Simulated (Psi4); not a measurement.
# NaF (SMILES [F][Na]) at B3LYP/6-31G(d) (Cartesian functions)

Aim: the vertical singlet–triplet gap of NaF at B3LYP/6-31G* (Cartesian functions), from 2 runs. The job is set up through a Python script.

The calculation is run with Psi4 1.11.

1 further run of the same task is left out (it didn't finish).

**What is known from experiment.**

All values here are compiled ones from reference works and refer to the gas-phase monomer, not to the rock-salt crystal, where the Na–F distance is much longer, nor to the dimer Na₂F₂, which is also present in the vapour. They serve as general benchmarks rather than fine tests.

Structural measurements give the equilibrium Na–F distance, listed as 192.6 pm [2] and as 1.93 Å [1]; the second agrees with the first after rounding.

Vibrational spectroscopy gives a harmonic stretching wavenumber of 536 cm⁻¹ for the gas-phase molecule [7]. Another compilation has 536.1 cm⁻¹ and calls it the fundamental [2], but this too is most probably the harmonic constant. The distinction matters for a calculation, because anharmonicity places the fundamental of NaF below its harmonic wavenumber by roughly 7 cm⁻¹, far more than the last digit quoted.

Electrical measurements give the dipole moment, which is large, as expected for a strongly ionic molecule. The compiled magnitudes are 8.12 D [1] and 8.16 D [6], with a further entry of 27.22 × 10⁻³⁰ C m [2], which is equivalent to the higher of the two. The difference of 0.04 D, or about half a per cent, is probably not scatter: the lower value appears to refer to the equilibrium distance and the higher to the vibrational ground state.

Thermochemical data give the enthalpy of formation of the gas from the elements as −69.2 kcal/mol at 298.15 K [8]; this is an old compiled value. For the energy needed to break the bond, the tabulated figures are 113.9 kcal/mol [4], 114.5 kcal/mol [5] and 115 kcal/mol [3]. These three span 1.1 kcal/mol, or about one per cent of the bond energy.

Sources

[1] a printed reference work, on thermodynamic properties and molecular dipole moments tables
[2] a printed reference work, on ionic bonding in gas-phase alkali halide molecules
[3] a printed reference work, on lone pairs, electronegativity and diatomic bond energies
[4] a printed reference work, on bonding in heteronuclear diatomic molecules
[5] a printed reference work, on polar covalence and bond energies of gaseous halides
[6] a printed reference work, on bond lengths and dipole moments of small molecules
[7] a printed reference work, on vibrational frequencies versus valence and coordination number
[8] a printed reference work, on thermodynamic tables of gaseous halides and elements

This is context; the session makes no direct comparison.

## 1. The system as given

NaF has 2 atoms, charge 0, and is taken as a singlet. As SMILES, `[F][Na]`. The shape is that of a PBE0-D4/def2-TZVP optimisation.

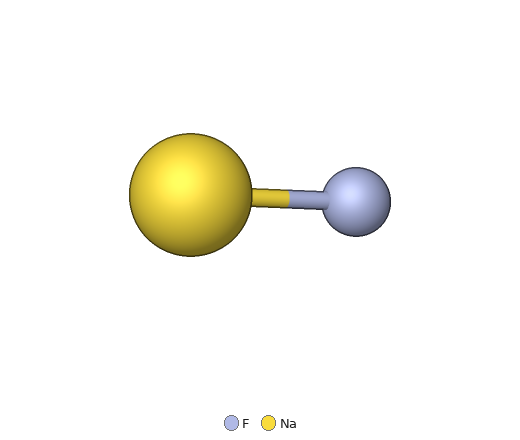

The structure, seen from a chosen angle (fluorine light blue, sodium yellow).

## 2. The energy at B3LYP/6-31G(d) (Cartesian functions)

fna.xyz

```xyz
2
FNa
F     -0.804100     0.240100    -0.422400
Na     0.833600    -0.300300     0.426500
```

fna.py

```python
import psi4

psi4.set_memory('1600 MB')
psi4.set_num_threads(1)
psi4.set_output_file('run.log', False)

with open('fna.xyz') as f:
    atoms = ''.join(f.readlines()[2:])
geom = psi4.geometry('0 1\n' + atoms + 'symmetry c1\nno_reorient\nno_com')

options = {'puream': False, 'e_convergence': 1e-09, 'd_convergence': 1e-08, 'scf_type': 'pk', 'dft_radial_points': 99, 'dft_spherical_points': 590}
psi4.set_options(options)

E = psi4.energy('b3lyp/6-31G*', molecule=geom)
print(f'b3lyp/6-31G* energy: {E:.10f} Eh')
```

Run with:

```
$ python fna.py
```

run.log:

```text
[...]
  Running in c1 symmetry.
[...]
  Nuclear repulsion =   27.254943605581591
[...]
  Multiplicity = 1
[...]
  Nalpha       = 10
  Nbeta        = 10
[...]
    Number of basis functions: 34
[...]
   @RKS iter   1:  -262.01064251401232   -3.18913e-01   1.85288e-02 DIIS/ADIIS
[...]
   @RKS iter  10:  -262.15723962202549   -6.25278e-13   6.57143e-10 DIIS
[...]
    Orbital Energies [Eh]
    ---------------------
    Doubly Occupied:
       1A    -38.481134     2A    -24.483019     3A     -2.222676
       4A     -1.155472     5A     -1.155472     6A     -1.153112
       7A     -0.928545     8A     -0.221168     9A     -0.212196
      10A     -0.212196
[...]
  @RKS Final Energy:  -262.15723962202549
   => Energetics <=
    Nuclear Repulsion Energy =             27.2549436055815910
    One-Electron Energy =                -423.9177484036425767
    Two-Electron Energy =                 154.7028293946523547
    DFT Exchange-Correlation Energy =     -20.1972642186168727
    Empirical Dispersion Energy =           0.0000000000000000
    VV10 Nonlocal Energy =                  0.0000000000000000
    Total Energy =                       -262.1572396220254859
[...]
 Multipole Moments:
 ------------------------------------------------------------------------------------
     Multipole            Electronic (a.u.)      Nuclear  (a.u.)        Total (a.u.)
 ------------------------------------------------------------------------------------
 L = 1.  Multiply by 2.5417464519 to convert [e a0] to [Debye]
 Dipole X            :         -1.2904217            3.6522737            2.3618519
 Dipole Y            :          1.3794711           -2.1588231           -0.7793520
 Dipole Z            :         -0.4574039            1.6816673            1.2242634
 Magnitude           :                                                    2.7721030
[...]
```

Standard output:

```text
b3lyp/6-31G* energy: -262.1572396220 Eh
```

It took 2.3 s on 1 thread of Intel Xeon 6975P-C (Granite Rapids), shared host; peak memory 0.3 GiB.

## 3. The triplet

job.py

```python
import psi4

psi4.set_memory('1600 MB')
psi4.set_num_threads(1)
psi4.set_output_file('fna.out', False)

molecule = psi4.geometry("""
0 3
F     -0.804100     0.240100    -0.422400
Na     0.833600    -0.300300     0.426500
units angstrom
symmetry c1
""")

options = {'reference': 'uks', 'puream': False, 'e_convergence': 1e-09, 'd_convergence': 1e-08, 'scf_type': 'pk', 'dft_radial_points': 99, 'dft_spherical_points': 590, 'maxiter': 100}
psi4.set_options(options)

result, w = psi4.energy('b3lyp/6-31G*', return_wfn=True)
psi4.oeprop(w, 'MULLIKEN_CHARGES', 'QUADRUPOLE', 'MAYER_INDICES')
print(f'total energy {result:.8f} hartree = {result * 27.211386:.5f} eV')
for k, v in sorted(psi4.core.scalar_variables().items()):
    print(f'{k:45s} {v:18.10f}')
```

Run with:

```
$ python job.py
```

fna.out, shortened:

```text
[...]
  Running in c1 symmetry.
[...]
  Nuclear repulsion =   27.254943605581587
[...]
  Multiplicity = 3
[...]
  Nalpha       = 11
  Nbeta        = 9
[...]
    Number of basis functions: 34
[...]
   @UKS iter   1:  -261.97824536858212   -2.86516e-01   2.28136e-03 DIIS/ADIIS
[...]
   @UKS iter   8:  -261.98121814189744   -1.47793e-12   3.81157e-09 DIIS
[...]
   @S^2 Observed:                2.001149450E+00
[...]
  @UKS Final Energy:  -261.98121814189744
   => Energetics <=
    Nuclear Repulsion Energy =             27.2549436055815875
    One-Electron Energy =                -420.6526311364493722
    Two-Electron Energy =                 151.4357266156379467
    DFT Exchange-Correlation Energy =     -20.0192572266676088
    Empirical Dispersion Energy =           0.0000000000000000
    VV10 Nonlocal Energy =                  0.0000000000000000
    Total Energy =                       -261.9812181418974433
[...]
 Multipole Moments:
 ------------------------------------------------------------------------------------
     Multipole            Electronic (a.u.)      Nuclear  (a.u.)        Total (a.u.)
 ------------------------------------------------------------------------------------
 L = 1.  Multiply by 2.5417464519 to convert [e a0] to [Debye]
 Dipole X            :         -0.0000000           -0.0000000           -0.0000000
 Dipole Y            :          0.0000000            0.0000000            0.0000000
 Dipole Z            :         -0.9712272            0.1794646           -0.7917626
 Magnitude           :                                                    0.7917626
 L = 2.  Multiply by 1.3450342976 to convert [e a0^2] to [Debye ang]
 Quadrupole XX       :        -12.5213592            0.0000000          -12.5213592
 Quadrupole XY       :         -0.1181110           -0.0000000           -0.1181110
[...]
  Mulliken Charges: (a.u.)
   Center  Symbol    Alpha    Beta     Spin     Total
       1     F     4.95614  3.95733  0.99881  0.08654
       2    NA     6.04386  5.04267  1.00119 -0.08654
   Total alpha = 11.00000, Total beta =  9.00000, Total charge = -0.00000
  Mayer Bond Indices:
  Total Bond Index:
  Irrep: 1 Size: 2 x 2
                 1                   2
[...]
```

Standard output:

```text
total energy -261.98121814 hartree = -7128.87205 eV
CURRENT ENERGY                                   -261.9812181419
CURRENT REFERENCE ENERGY                         -261.9812181419
DD SOLVATION ENERGY                                 0.0000000000
DFT FUNCTIONAL TOTAL ENERGY                      -261.9812181419
DFT TOTAL ENERGY                                 -261.9812181419
DFT VV10 ENERGY                                     0.0000000000
DFT XC ENERGY                                     -20.0192572267
GRID ELECTRONS ALPHA                               11.0000001450
GRID ELECTRONS BETA                                 8.9999999289
GRID ELECTRONS TOTAL                               20.0000000739
NUCLEAR REPULSION ENERGY                           27.2549436056
ONE-ELECTRON ENERGY                              -420.6526311364
PCM POLARIZATION ENERGY                             0.0000000000
PE ENERGY                                           0.0000000000
SCF ITERATION ENERGY                             -261.9812181419
SCF ITERATIONS                                      8.0000000000
SCF TOTAL ENERGY                                 -261.9812181419
TWO-ELECTRON ENERGY                               151.4357266156
XC GRID RADIAL POINTS                              99.0000000000
XC GRID SPHERICAL POINTS                          590.0000000000
XC GRID TOTAL POINTS                           111405.0000000000
```

Wall time 2.7 s (1 thread of Intel Xeon 6975P-C (Granite Rapids), shared host); peak memory 0.3 GiB.

## 4. Outcome

Level: B3LYP/6-31G* (Cartesian functions).

| quantity | value |
| --- | --- |
| singlet: total energy | -262.15724 Eh |
| singlet: dipole moment | 7.05 D |
| singlet: HOMO energy | -5.77 eV |
| singlet: LUMO energy | -1.81 eV |
| singlet: HOMO–LUMO gap | 3.97 eV |
| triplet: total energy | -261.98122 Eh |
| triplet: dipole moment | 2.01 D |
| triplet: HOMO energy (highest over α and β) | -3.14 eV |
| triplet: ⟨S²⟩ | 2.001 |
| vertical energy of the triplet above the singlet | 4.790 eV |

At this shape the triplet lies 4.79 eV (110 kcal/mol) above the singlet.
